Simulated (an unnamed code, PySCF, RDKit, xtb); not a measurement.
**CH3NO: from the formula to a structure**

Task: start from the formula CH3NO, draw up candidate structures, narrow them down in stages, and characterise the one that lies lowest at 298.15 K.

The funnel: GFN2-xTB relaxations, single points with a density functional, relaxations at r2SCAN-D4/def2-TZVP, harmonic vibrations, and a last energy at a higher level. All values are calculated.

4 further runs of the same task are left out: 4 set aside as unsound or not needed.

## Step 1: Possible bonding patterns

A program enumerates the bonding patterns with one Lewis structure each (two rings at most, one unusual centre or charged pair), with their diastereomers. O–O, O–halogen and N–halogen bonds and N–N–N chains are not drawn. That gives 14 candidates.

| label | SMILES | spin |
| --- | --- | --- |
| c100 | [NH2+]=[C-]O | singlet |
| c104 | [CH-]=[NH+]O | singlet |
| c198 | C=[NH+][O-] | singlet |
| c326 | [CH-]1[NH2+]O1 | singlet |
| c338 | N=CO | singlet |
| c388 | NC=O | singlet |
| c393 | [CH]ON | singlet |
| c510 | C1NO1 | singlet |
| c613 | CN=O | singlet |
| c715 | C[O+]=[N-] | singlet |
| c876 | C=NO | singlet |
| c914 | [CH]ON | triplet |
| c984 | [NH3+][C-]=O | singlet |
| c999 | C=[O+][NH-] | singlet |

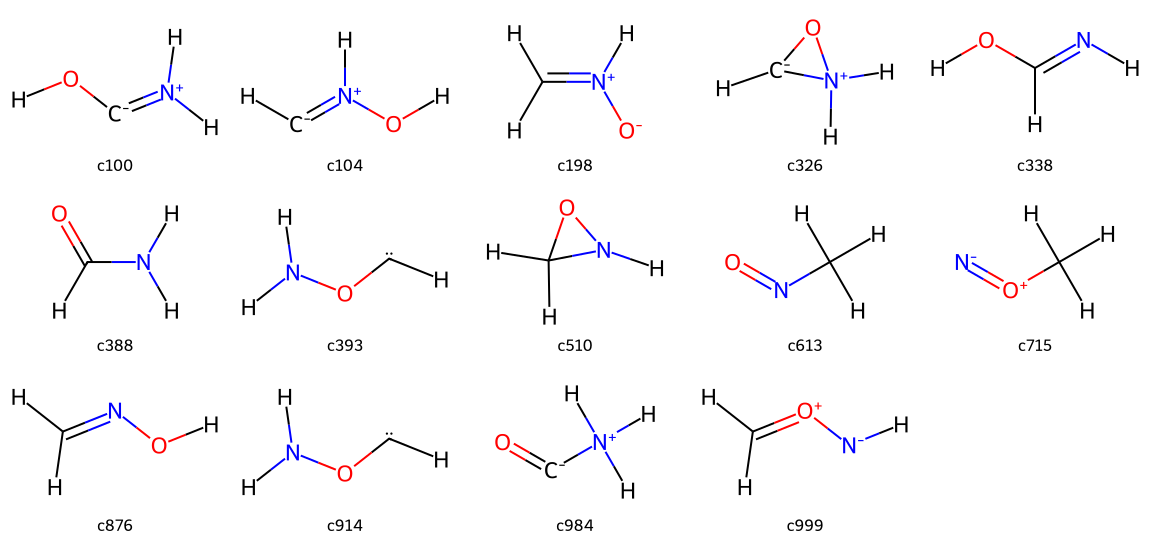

Structural formulas of the candidates.

Candidates are built by distance geometry, with a force field where one applies, in up to four conformers (letters a to d). 7 starts with atoms placed at random are added, to find patterns that the rules miss.

## Step 2: Search with GFN2-xTB

All 21 starts are relaxed the same way. One of them, c776 (atoms placed at random), in full:

start.xyz

```xyz
6
c776
C     -0.126770    -0.817410     1.096850
N      0.798380    -0.812300    -0.691140
O     -0.722500    -0.640140    -0.489560
H     -0.376340    -0.050660     0.037690
H     -1.581680     0.016490    -0.258820
H      1.234890    -0.753310     0.402000
```

Command:

```bash
$ xtb start.xyz --gfn 2 --opt
```

What it wrote, cut to the lines that bear on the results:

```text
* xtb version 6.7.1
[...]
          :  # basis functions                  15          :
[...]
          :  # electrons                        18          :
[...]
          :  Hamiltonian                  GFN2-xTB          :
[...]
          :  net charge                          0          :
          :  unpaired electrons                  0          :
[...]
   *** convergence criteria satisfied after 15 iterations ***
[...]
   *** GEOMETRY OPTIMIZATION CONVERGED AFTER 25 ITERATIONS ***
[...]
   *** convergence criteria satisfied after 3 iterations ***
[...]
         ::                     SUMMARY                     ::
         :::::::::::::::::::::::::::::::::::::::::::::::::::::
         :: total energy             -10.441221953479 Eh    ::
         :: gradient norm              0.000602275162 Eh/a0 ::
         :: HOMO-LUMO gap              4.695325603348 eV    ::
         ::.................................................::
         :: SCC energy               -10.502218260896 Eh    ::
         :: -> isotropic ES            0.011991269424 Eh    ::
         :: -> anisotropic ES          0.012636000117 Eh    ::
         :: -> anisotropic XC          0.012342513411 Eh    ::
         :: -> dispersion             -0.001724525829 Eh    ::
         :: repulsion energy           0.060996307417 Eh    ::
         :: add. restraining           0.000000000000 Eh    ::
         :: total charge               0.000000000000 e     ::
         :::::::::::::::::::::::::::::::::::::::::::::::::::::
[...]
         9        2.0000           -0.3387075              -9.2167 (HOMO)
        10                         -0.1661575              -4.5214 (LUMO)
[...]
     #   Z          covCN         q      C6AA      α(0)
     1   6 C        2.657    -0.115    30.902     9.095
     2   7 N        2.670    -0.137    23.981     7.273
     3   8 O        2.533    -0.122    16.117     5.422
     4   1 H        0.921    -0.047     4.017     3.134
     5   1 H        0.803     0.304     0.711     1.324
     6   1 H        0.859     0.118     1.643     2.008
[...]
     #   Z sym  total        # sym  WBO       # sym  WBO       # sym  WBO
 ---------------------------------------------------------------------------
     1   6 C    2.672 --     4 H    0.983     2 N    0.976     3 O    0.672
     2   7 N    2.860 --     1 C    0.976     6 H    0.959     3 O    0.905
     3   8 O    2.461 --     2 N    0.905     5 H    0.879     1 C    0.672
     4   1 H    0.998 --     1 C    0.983
     5   1 H    0.908 --     3 O    0.879
     6   1 H    0.986 --     2 N    0.959
 ---------------------------------------------------------------------------
[...]
molecular dipole:
                 x           y           z       tot (Debye)
 q only:       -0.190       0.631      -0.743
   full:       -0.127       1.693      -1.223       5.319
molecular quadrupole (traceless):
[...]
          | TOTAL ENERGY              -10.441221953479 Eh   |
          | GRADIENT NORM               0.000602275162 Eh/α |
          | HOMO-LUMO GAP               4.695325603348 eV   |
           -------------------------------------------------
[...]
```

## Step 3: Distinct minima at GFN2-xTB

21 of the 21 relaxations converged; 1 ended on a minimum already found. 20 distinct structures remain:

```csv
label,start,SMILES after,spin,energy (kcal/mol),note
c388a,drawn,NC=O,singlet,0.0,
c338a,drawn,N=CO,singlet,9.3,
c416,random,C#N.O,singlet,40.3,fell apart
c093,random,C#N.O,singlet,40.5,fell apart
c100a,drawn,[NH2+]=[C-]O,singlet,42.2,
c876a,drawn,C=NO,singlet,42.3,
c168,random,C=NO,singlet,42.4,
c510a,drawn,C1NO1,singlet,47.0,
c198a,drawn,C=[NH+][O-],singlet,51.6,
c984a,drawn,N.[C-]#[O+],singlet,54.1,fell apart
c613a,drawn,CN=O,singlet,63.3,
c999a,drawn,C=[O+][NH-],singlet,78.6,
c104a,drawn,[CH-]=[NH+]O,singlet,80.6,
c393a,drawn,[CH][O][NH2] ‡,singlet,94.1,
c715a,drawn,C[O+]=[N-],singlet,106.6,
c326a,drawn and random,[CH-]1[NH2+]O1,singlet,107.7,
c784,random,[CH]1[NH][OH]1 ‡,singlet,121.3,
c624,random,[CH]1[NH][OH]1 ‡,singlet,126.2,
c776,random,[CH]1[NH][OH]1 ‡,singlet,127.4,
c914a,drawn,[CH][O].[NH2] ‡,triplet,147.1,fell apart
```

‡ marks the bonded skeleton alone, with all bonds drawn single: no Lewis structure was assigned that passes a check against the bond lengths.

GFN2-xTB has no spin polarisation, so it can't rank spin states and is rough for open shells.

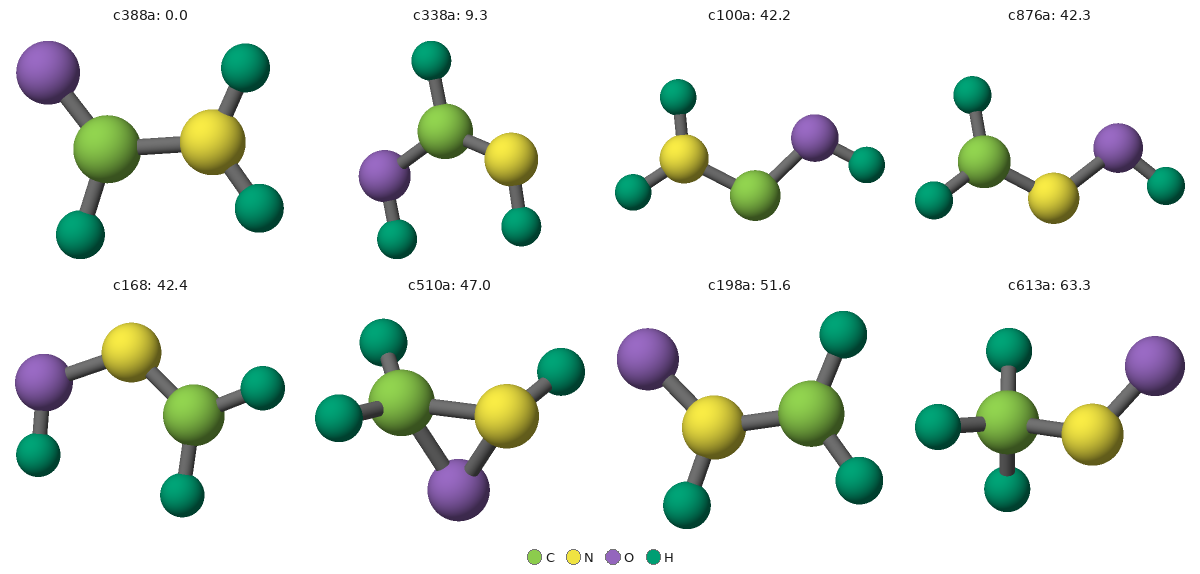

The 8 lowest minima that did not fall apart, with their GFN2-xTB energies in kcal/mol.

## Step 4: Second filter: single points

A choice of the minima (the low ones first, few conformers of a pattern, up to a cap) and the lowest that fell apart get a single point at r2SCAN-D4/def2-SVP on the tight-binding geometry, and one at HF/STO-3G for comparison. The lowest singlets are also tried as triplets at the same geometry (label ending in t). The first, c388a:

input.yaml

```yaml
crystal:
  periodic: [false, false, false]
  atoms:
    - {symbol: C, position_ang: [0.199116, 0.062389, -0.698348]}
    - {symbol: "N", position_ang: [0.179176, 1.406009, -0.788591]}
    - {symbol: O, position_ang: [0.142952, -0.557379, 0.329202]}
    - {symbol: H, position_ang: [0.244784, 1.888852, -1.665821]}
    - {symbol: H, position_ang: [0.122907, 1.946545, 0.060458]}
    - {symbol: H, position_ang: [0.270856, -0.419431, -1.691674]}
basis:
  gaussian:
    orbitals: def2-SVP
hamiltonian:
  xc: r2scan
  dispersion: d4
scf:
  lower_state_search: off
```

Command:

```bash
$ dft run input.yaml --threads 2 --pin off --max-ram 4350MiB --events-out events.jsonl --progress --plain --runs-dir runs
```

What it wrote, cut to the lines that bear on the results:

```text
Warning: RAYON_NUM_THREADS=2 ignored (pool sized by the plan → 2); use --threads N
Functional definition: r2SCAN
  name "r2SCAN"
[...]
647 factors; their error is unknown
[...]
mean field -4617.08526532 eV, -169.6747539278 hartree, gradient 2.5e-6 eV, S^2 0.000000; 0 other end points of the search recorded, 0 dependent functions left out
reference -4617.08527146 eV, -169.6747541533 hartree; 12, 12 occupied and 45, 45 virtual orbitals, 647 factors
Total energy: -4617.09935025 eV, -169.6752715392 hartree
Checks for a lower state left out: stability, starts, cluster_reference, orbital_swaps, neighbouring_geometries, increment
```

It took 0.81 s on 2 threads of Intel Xeon Platinum 8259CL at 2.50GHz (Skylake/Cascade Lake), shared host.

Relative energies in kcal/mol, each column from its lowest structure that stays in one piece:

```csv
label,SMILES,spin,GFN2-xTB,HF/STO-3G,r2SCAN-D4/def2-SVP
c388a,NC=O,singlet,0.0,0.0,0.0
c338a,N=CO,singlet,9.3,9.7,18.2
c416,C#N.O,singlet,40.3,24.8,34.5
c100a,[NH2+]=[C-]O,singlet,42.2,22.3,40.9
c876a,C=NO,singlet,42.3,22.4,55.4
c100at,[NH2+]=[C-]O,triplet,–,–,112.8
c388at,NC=O,triplet,–,–,122.5
c338at,N=CO,triplet,–,–,142.5
```

## Step 5: Third filter: density-functional geometries

3 candidates are relaxed at r2SCAN-D4/def2-TZVP (chosen among the lowest in one piece). The first, c388a:

input.yaml

```yaml
basis:
  gaussian:
    orbitals: def2-TZVP
crystal:
  periodic: [false, false, false]
  atoms:
    - symbol: C
      position_ang: [0.199116, 0.062389, -0.698348]
    - symbol: "N"
      position_ang: [0.179176, 1.406009, -0.788591]
    - symbol: O
      position_ang: [0.142952, -0.557379, 0.329202]
    - symbol: H
      position_ang: [0.244784, 1.888852, -1.665821]
    - symbol: H
      position_ang: [0.122907, 1.946545, 0.060458]
    - symbol: H
      position_ang: [0.270856, -0.419431, -1.691674]
hamiltonian:
  xc: {name: r2SCAN}
  dispersion: d4
scf:
  lower_state_search: "off"
relax:
  f_tol: 0.003
```

Command:

```bash
$ dft run input.yaml --threads 2 --pin off --max-ram 4350MiB --events-out events.jsonl --progress --plain --runs-dir runs
```

What it wrote, cut to the lines that bear on the results:

```text
Warning: RAYON_NUM_THREADS=2 ignored (pool sized by the plan → 2); use --threads N
[...]
[... 2 set-up lines as earlier in the session ...]
[...]
618 factors; their error is unknown
[...]
mean field -4622.58151530 eV, -169.8767373889 hartree, gradient 8.7e-6 eV, S^2 0.000000; 0 other end points of the search recorded, 0 dependent functions left out
[...]
reference -4622.58152306 eV, -169.8767376742 hartree; 12, 12 occupied and 99, 99 virtual orbitals, 618 factors
relax step   1: F+E_penalty+E_count = -4622.59559408 eV  Δ(F+E_penalty+E_count) = +0.000e0 eV  max|allowed force component| = 7.142e-1 eV/Å  Δτ_max = 0.0000 Å  (16 SCF iters, accepted)
[...]
relax step   6: F+E_penalty+E_count = -4622.60278029 eV  Δ(F+E_penalty+E_count) = -4.932e-5 eV  max|allowed force component| = 5.768e-3 eV/Å  Δτ_max = 0.0049 Å  (22 SCF iters, accepted)
[...]
relax step   7: F+E_penalty+E_count = -4622.60278127 eV  Δ(F+E_penalty+E_count) = -9.799e-7 eV  max|allowed force component| = 1.706e-3 eV/Å  Δτ_max = 0.0006 Å  (23 SCF iters, accepted)
Total energy: -4622.60278904 eV, -169.8775191846 hartree
Atom 0 at     0.199648     0.060282    -0.699698 Å, force    -0.000004    -0.000083    -0.000492 eV/Å
Atom 1 at     0.186247     1.413436    -0.783240 Å, force     0.000099     0.001706    -0.000218 eV/Å
Atom 2 at     0.139541    -0.568610     0.333040 Å, force     0.000035    -0.000298    -0.000059 eV/Å
Atom 3 at     0.239067     1.883084    -1.670272 Å, force    -0.000097    -0.000579     0.001445 eV/Å
Atom 4 at     0.122402     1.958359     0.062154 Å, force     0.000031    -0.000707    -0.001299 eV/Å
Atom 5 at     0.272885    -0.419566    -1.696759 Å, force    -0.000063    -0.000039     0.000623 eV/Å
Dipole moment:     0.025294     0.644553    -0.512397 e Å
Checks for a lower state left out: stability, starts, cluster_reference, orbital_swaps, neighbouring_geometries, increment
```

Run time: 11 s. Hardware: 2 threads of Intel Xeon Platinum 8259CL at 2.50GHz (Skylake/Cascade Lake), shared host.

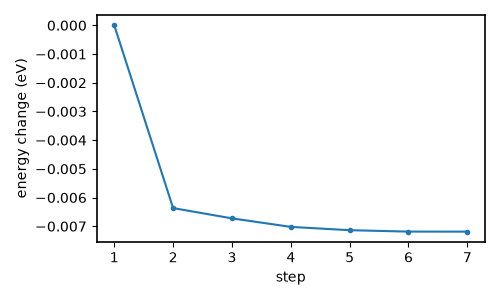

Energy along the run, all evaluated steps.

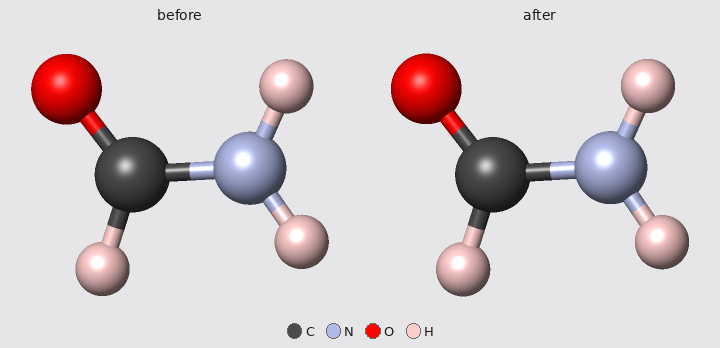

Before and after, at one scale.

After the run. Bond lengths: C1–N2 1.356 Å, C1–O3 1.211 Å, N2–H4 1.005 Å, N2–H5 1.008 Å, C1–H6 1.109 Å. Angles: N2–C1–O3 124.8°, C1–N2–H4 121.3°, C1–N2–H5 119.2°, N2–C1–H6 112.2°, O3–C1–H6 123.1°, H4–N2–H5 119.4°.

## Step 6: The relaxed candidates

```csv
label,spin,r2SCAN-D4/def2-SVP (kcal/mol),"r2SCAN-D4/def2-TZVP, relaxed (kcal/mol)",time
c388a,singlet,0.0,0.0,11 s
c338a,singlet,18.2,16.5,8.4 s
c100a,singlet,40.9,39.8,8.7 s
```

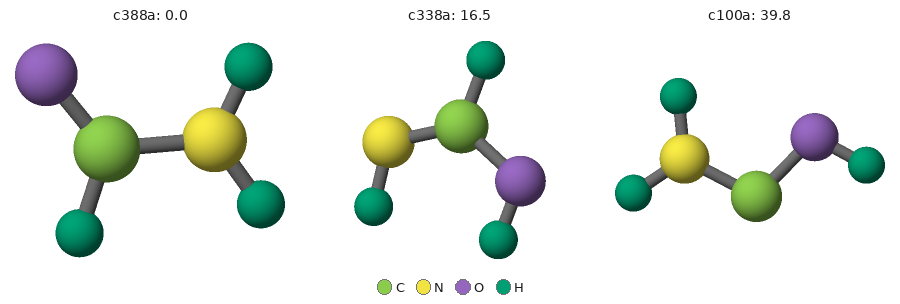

The relaxed structures, with energies at r2SCAN-D4/def2-TZVP in kcal/mol.

## Step 7: Are they minima? Harmonic frequencies

The lowest few in one piece go on as finalists. Harmonic vibrations at r2SCAN-D4/def2-TZVP test each finalist and give the zero-point energy and the thermal terms. The first, c388a:

input.yaml

```yaml
crystal:
  periodic: [false, false, false]
  atoms:
    - {symbol: C, position_ang: [0.199648, 0.060282, -0.699698]}
    - {symbol: N, position_ang: [0.186247, 1.413436, -0.783240]}
    - {symbol: O, position_ang: [0.139541, -0.568610, 0.333040]}
    - {symbol: H, position_ang: [0.239067, 1.883084, -1.670272]}
    - {symbol: H, position_ang: [0.122402, 1.958359, 0.062154]}
    - {symbol: H, position_ang: [0.272885, -0.419566, -1.696759]}
basis:
  gaussian:
    orbitals: def2-TZVP
hamiltonian:
  xc: r2scan
  dispersion: d4
scf:
  lower_state_search: off
phonons: {}
```

Command:

```bash
$ dft run input.yaml --threads 2 --pin off --max-ram 4350MiB --events-out events.jsonl --progress --plain --runs-dir runs
```

What it wrote, cut to the lines that bear on the results:

```text
Warning: RAYON_NUM_THREADS=2 ignored (pool sized by the plan → 2); use --threads N
[... 2 set-up lines as earlier in the session ...]
[...]
618 factors; their error is unknown
[...]
mean field -4622.58870811 eV, -169.8770017197 hartree, gradient 6.5e-6 eV, S^2 0.000000; 0 other end points of the search recorded, 0 dependent functions left out
[...]
reference -4622.58871588 eV, -169.8770020053 hartree; 12, 12 occupied and 99, 99 virtual orbitals, 618 factors
[...]
618 factors; their error is unknown
mean field -4622.58865135 eV, -169.8769996340 hartree, gradient 6.1e-6 eV, S^2 0.000000; 0 other end points of the search recorded, 0 dependent functions left out
[...]
reference -4622.58865912 eV, -169.8769999196 hartree; 12, 12 occupied and 99, 99 virtual orbitals, 618 factors
[...]
618 factors; their error is unknown
[...]
reference -4622.58863777 eV, -169.8769991351 hartree; 12, 12 occupied and 99, 99 virtual orbitals, 618 factors
Total energy: -4622.60278888 eV, -169.8775191788 hartree
Atom 0 at     0.199648     0.060282    -0.699698 Å, force    -0.000010    -0.000030    -0.000488 eV/Å
Atom 1 at     0.186247     1.413436    -0.783240 Å, force     0.000101     0.001652    -0.000230 eV/Å
Atom 2 at     0.139541    -0.568610     0.333040 Å, force     0.000036    -0.000316    -0.000048 eV/Å
Atom 3 at     0.239067     1.883084    -1.670272 Å, force    -0.000097    -0.000568     0.001438 eV/Å
Atom 4 at     0.122402     1.958359     0.062154 Å, force     0.000030    -0.000691    -0.001284 eV/Å
Atom 5 at     0.272885    -0.419566    -1.696759 Å, force    -0.000061    -0.000047     0.000613 eV/Å
Dipole moment:     0.025294     0.644552    -0.512396 e Å
Vibrations: 229.34 567.05 657.86 1033.71 1051.00 1269.33 1413.46 1611.53 1795.45 2912.29 3566.17 3709.48 cm⁻¹, zero-point energy 1.228477 eV
Checks for a lower state left out: stability, starts, cluster_reference, orbital_swaps, neighbouring_geometries, increment
```

Wall time 39 s (2 threads of Intel Xeon Platinum 8259CL at 2.50GHz (Skylake/Cascade Lake), shared host).

## Step 8: Zero-point energy and free-energy terms

At 298.15 K and 1 atm, ideal gas, rigid rotor and harmonic oscillator:

```csv
label,SMILES,spin,point group,lowest mode (cm⁻¹),zero-point (kcal/mol),G − E (kcal/mol)
c388a,NC=O,singlet,Cs,229,28.3,12.9
c338a,N=CO,singlet,Cs,542,28.6,13.4
c100a,[NH2+]=[C-]O,singlet,Cs,535,28.6,13.3
```

## Step 9: The final energy

Each finalist gets a single point at CCSD(T)/def2-TZVPP.

c388a, CCSD(T)/def2-TZVPP:

input.yaml

```yaml
crystal:
  periodic: [false, false, false]
  atoms:
    - {symbol: C, position_ang: [0.199648, 0.060282, -0.699698]}
    - {symbol: "N", position_ang: [0.186247, 1.413436, -0.783240]}
    - {symbol: O, position_ang: [0.139541, -0.568610, 0.333040]}
    - {symbol: H, position_ang: [0.239067, 1.883084, -1.670272]}
    - {symbol: H, position_ang: [0.122402, 1.958359, 0.062154]}
    - {symbol: H, position_ang: [0.272885, -0.419566, -1.696759]}
basis:
  gaussian:
    orbitals: def2-TZVPP
total_charge: 0
correlation:
  method: ccsd_t
  frozen_orbitals: {C: 1, O: 1, H: 0, "N": 1}
```

Command:

```bash
$ dft run input.yaml --threads 2 --pin off --max-ram 4350MiB --events-out events.jsonl --progress --plain --runs-dir runs
```

What it wrote, cut to the lines that bear on the results:

```text
Warning: RAYON_NUM_THREADS=2 ignored (pool sized by the plan → 2); use --threads N
Functional definition: HF
  name "HF"
[...]
822 factors; integrals over basis functions are off by at most 1.1e-3 eV
[...]
mean field -4598.97960593 eV, -169.0093832176 hartree, gradient 5.2e-6 eV, S^2 0.000000; 0 other end points of the search recorded, 0 dependent functions left out
3 core orbitals not correlated: weight in the atoms' cores, before any rotation towards them, 1.000 or more for the frozen orbitals, at most 0.000 for the correlated occupied ones
reference -4598.97960593 eV, -169.0093832176 hartree; 9, 9 occupied and 123, 123 virtual orbitals, 822 factors
second order -16.38116848 eV of doubles, -0.00000000 eV of singles
cycle   1  -16.16786960 eV  change    2.1e-1 eV  update   9.9e-2
[...]
cycle  10  -16.67447870 eV  change   -3.4e-6 eV  update   9.6e-6
perturbative correction -0.69820678 eV, -0.0256586259 hartree
Total energy: -4616.35229141 eV, -169.6478176334 hartree
```

Run time: 9.9 s. Hardware: 2 threads of Intel Xeon Platinum 8259CL at 2.50GHz (Skylake/Cascade Lake), shared host; peak memory 0.76 GiB.

## Step 10: c338a at CCSD(T)/def2-TZVPP

input.yaml

```yaml
crystal:
  periodic: [false, false, false]
  atoms:
    - {symbol: C, position_ang: [0.592202, 0.840334, -0.428889]}
    - {symbol: N, position_ang: [0.373642, 1.718900, -1.306641]}
    - {symbol: O, position_ang: [-0.031509, -0.344690, -0.210010]}
    - {symbol: H, position_ang: [-0.396774, 1.468441, -1.931299]}
    - {symbol: H, position_ang: [1.384436, 0.972791, 0.305764]}
    - {symbol: H, position_ang: [-0.735049, -0.456476, -0.866841]}
basis:
  gaussian:
    orbitals: def2-TZVPP
correlation:
  method: ccsd_t
  frozen_orbitals: {C: 1, O: 1, H: 0, "N": 1}
```

Command:

```bash
$ dft run input.yaml --threads 2 --pin off --max-ram 4350MiB --events-out events.jsonl --progress --plain --runs-dir runs
```

What it wrote, cut to the lines that bear on the results:

```text
Warning: RAYON_NUM_THREADS=2 ignored (pool sized by the plan → 2); use --threads N
[... 2 set-up lines as earlier in the session ...]
[...]
832 factors; integrals over basis functions are off by at most 1.2e-3 eV
[...]
mean field -4598.26861400 eV, -168.9832547460 hartree, gradient 3.6e-6 eV, S^2 0.000000; 0 other end points of the search recorded, 0 dependent functions left out
3 core orbitals not correlated: weight in the atoms' cores, before any rotation towards them, 1.000 or more for the frozen orbitals, at most 0.000 for the correlated occupied ones
reference -4598.26861400 eV, -168.9832547460 hartree; 9, 9 occupied and 123, 123 virtual orbitals, 832 factors
second order -16.44853711 eV of doubles, -0.00000000 eV of singles
cycle   1  -16.29090650 eV  change    1.6e-1 eV  update   9.1e-2
[...]
cycle   9  -16.78640649 eV  change   -6.0e-6 eV  update   1.8e-5
perturbative correction -0.71055527 eV, -0.0261124245 hartree
Total energy: -4615.76557576 eV, -169.6262562308 hartree
```

It took 8.7 s on 2 threads of Intel Xeon Platinum 8259CL at 2.50GHz (Skylake/Cascade Lake), shared host; peak memory 0.77 GiB.

[end of part 1 of 2]
